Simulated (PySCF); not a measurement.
# LiBr (SMILES [Li][Br]) at CCSDT(Q)/STO-3G

Aim: the energy change on altering one bond length of LiBr at CCSDT(Q)/STO-3G, from 2 runs. The job is set up through a Python script.

The calculation is run with PySCF 2.14.0.

11 further runs of the same task are left out: 11 set aside as unsound or not needed.

**Experimental background.**

**Q: How long is the bond?**
A: The equilibrium Li–Br distance in the gas-phase molecule is $2.17$ Å, a compiled value [4]. The rotational constant of the $X\,^1\Sigma^+$ ground state, compiled from molecular spectroscopy, is $B_e = 0.5554\ \mathrm{cm^{-1}}$ [6]. The two agree if the lithium is $^7\mathrm{Li}$; with $^6\mathrm{Li}$ the constant would be about 15% larger at the same distance.

**Q: What is the vibrational frequency?**
A: The compiled harmonic constant of the ground state is $\omega_e = 563.2\ \mathrm{cm^{-1}}$ [6]. Another reference work gives $563\ \mathrm{cm^{-1}}$ as the fundamental [1]. That label is doubtful, because anharmonicity puts the fundamental several $\mathrm{cm^{-1}}$ below $\omega_e$. A calculated harmonic frequency is best set beside the first value.

**Q: How strong is the bond?**
A: Reference works give a dissociation energy $D_e$ of $423\ \mathrm{kJ/mol}$, to neutral atoms rather than ions [1], a diatomic bond strength of $418\ \mathrm{kJ/mol}$ [2], and an experimental bond energy of $101\ \mathrm{kcal/mol}$ [3]. In common units these span about $5\ \mathrm{kJ/mol}$, so they suit a general comparison better than a fine test.

**Q: How large is the dipole moment?**
A: Compiled gas-phase values are $7.23$ D [4], $7.27$ D [5] and $24.26 \times 10^{-30}\ \mathrm{C\,m}$ [1]. The last equals the second after conversion, and the whole spread is below 1%.

**Q: What is known of the field gradient at bromine?**
A: The $^{79}\mathrm{Br}$ quadrupole coupling has a magnitude of $37.2\ \mathrm{MHz}$ in a compilation from 1955 [7]. This is an old value, and it does not fix the sign of the gradient.

Sources

[1] a printed reference work, on ionic bonding in gas-phase alkali halide molecules
[2] a printed reference work, on melting points, boiling points and bond dissociation energies
[3] a printed reference work, on polar covalence and bond energies of gaseous halides
[4] a printed reference work, on thermodynamic properties and molecular dipole moments tables
[5] a printed reference work, on bond lengths and dipole moments of small molecules
[6] a printed reference work, on spectroscopic constants of diatomic molecules
[7] a printed reference work, on nuclear quadrupole coupling in diatomic halides

The runs below aren't set against these values.

**1. The system as given**

The species is LiBr (2 atoms), meant as a singlet with charge 0. As SMILES, `[Li][Br]`. The shape is that of a PBE0-D4/def2-TZVP optimisation.

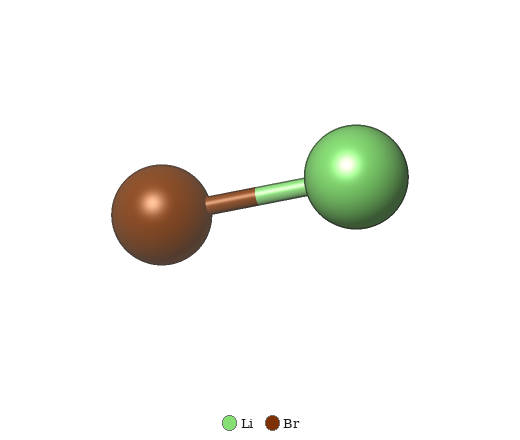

Viewed from a chosen angle; lithium green, bromine brown.

**2. The energy at CCSDT(Q)/STO-3G**

run.py

```python
from pyscf import gto, cc

mol = gto.M(
    atom=[
    ('Li', (-0.910300, 0.277700, -0.476100)),
    ('Br', (0.939700, -0.337900, 0.480100)),
],
    max_memory=1860,
    spin=0,
    basis='sto-3g',
    verbose=3,
    charge=0,
)

mf = mol.RHF()
mf.conv_tol = 1e-10
mf.kernel()
if not mf.converged:
    mf = mf.newton().run(mf.mo_coeff, mf.mo_occ)

mycc = cc.CCSDT(mf, frozen=9)
mycc.kernel()
e_bracket, e_q = mycc.ccsdt_q()
energy = mycc.e_tot + e_q
print('E = %.10f Eh' % energy)
```

Launch:

```
$ OMP_NUM_THREADS=1 python run.py
```

The log of the run:

```text
converged SCF energy = -2552.08334234575
_make_eris_incore_RCCSDT

WARN: A large `blksize` is being used, which may cause large memory consumption
      for storing contraction intermediates. If memory is sufficient, consider using
      `pyscf.cc.rccsdt_highm.RCCSDT` instead.

RCCSDT converged
E(RCCSDT) = -2552.105987010812   E_corr = -0.02264466506026288
E_corr(same-spin) = -0.00520960502521881
E_corr(oppo-spin) = -0.0174350600350441
_make_eris_incore_RCCSDT
E = -2552.1060606995 Eh
```

Wall time 2.6 s (1 thread of Arm Neoverse V2, shared host); peak memory 0.12 GiB.

**3. The distorted shape at the same level**

job.py

```python
from pyscf import gto, cc

system = gto.M(
    atom=[
    ('Li', (-2.390340, 0.770193, -1.241081)),
    ('Br', (0.939700, -0.337900, 0.480100)),
],
    verbose=3,
    basis='sto-3g',
    max_memory=1860,
)

mf = system.RHF()
mf.conv_tol = 1e-10
mf.kernel()
if not mf.converged:
    mf = mf.newton().run(mf.mo_coeff, mf.mo_occ)

mycc = cc.CCSDT(mf, frozen=9)
mycc.kernel()
e_bracket, e_q = mycc.ccsdt_q()
e_tot = mycc.e_tot + e_q
print(f'total energy: {e_tot:.8f} hartree')
```

Launch:

```
$ OMP_NUM_THREADS=1 python job.py
```

The log of the run:

```text
converged SCF energy = -2551.90451598134
_make_eris_incore_RCCSDT

WARN: A large `blksize` is being used, which may cause large memory consumption
      for storing contraction intermediates. If memory is sufficient, consider using
      `pyscf.cc.rccsdt_highm.RCCSDT` instead.

RCCSDT converged
E(RCCSDT) = -2551.964950065671   E_corr = -0.06043408433395219
E_corr(same-spin) = -0.00106305642526666
E_corr(oppo-spin) = -0.0593710279086855
_make_eris_incore_RCCSDT
total energy: -2551.96506484 hartree
```

It took 3.3 s on 1 thread of Arm Neoverse V2, shared host; peak memory 0.12 GiB.

**4. Summary of results**

At CCSDT(Q)/STO-3G, 9 core orbitals frozen:

| quantity | value |
| --- | --- |
| first shape: total energy | -2552.10606 Eh |
| first shape: dipole moment (Hartree–Fock density) | 4.66 D |
| first shape: HOMO energy (Hartree–Fock orbitals) | -7.52 eV |
| first shape: LUMO energy (Hartree–Fock orbitals) | 1.96 eV |
| first shape: HOMO–LUMO gap (Hartree–Fock orbitals) | 9.49 eV |
| first shape: correlation energy (9 core orbitals frozen) | -22.7 mEh |
| first shape: T1 diagnostic | 0.014 |
| distorted shape: total energy | -2551.96506 Eh |
| distorted shape: dipole moment (Hartree–Fock density) | 9.12 D |
| distorted shape: HOMO energy (Hartree–Fock orbitals) | -4.70 eV |
| distorted shape: LUMO energy (Hartree–Fock orbitals) | 0.38 eV |
| distorted shape: HOMO–LUMO gap (Hartree–Fock orbitals) | 5.09 eV |
| distorted shape: correlation energy (9 core orbitals frozen) | -60.5 mEh |
| distorted shape: T1 diagnostic | 0.063 |
| energy change with the Li1–Br2 bond stretched from 2.172 to 3.909 Å | 3.837 eV |

With the Li1–Br2 bond stretched from 2.172 to 3.909 Å the energy rises by 3.84 eV (370 kJ/mol). The first shape isn't relaxed at this level, so the change isn't measured from a minimum. The minimal basis adds a large error of its own. The T1 diagnostic (distorted shape) of 0.063 is above the customary mark for such species, so a single reference may not serve.
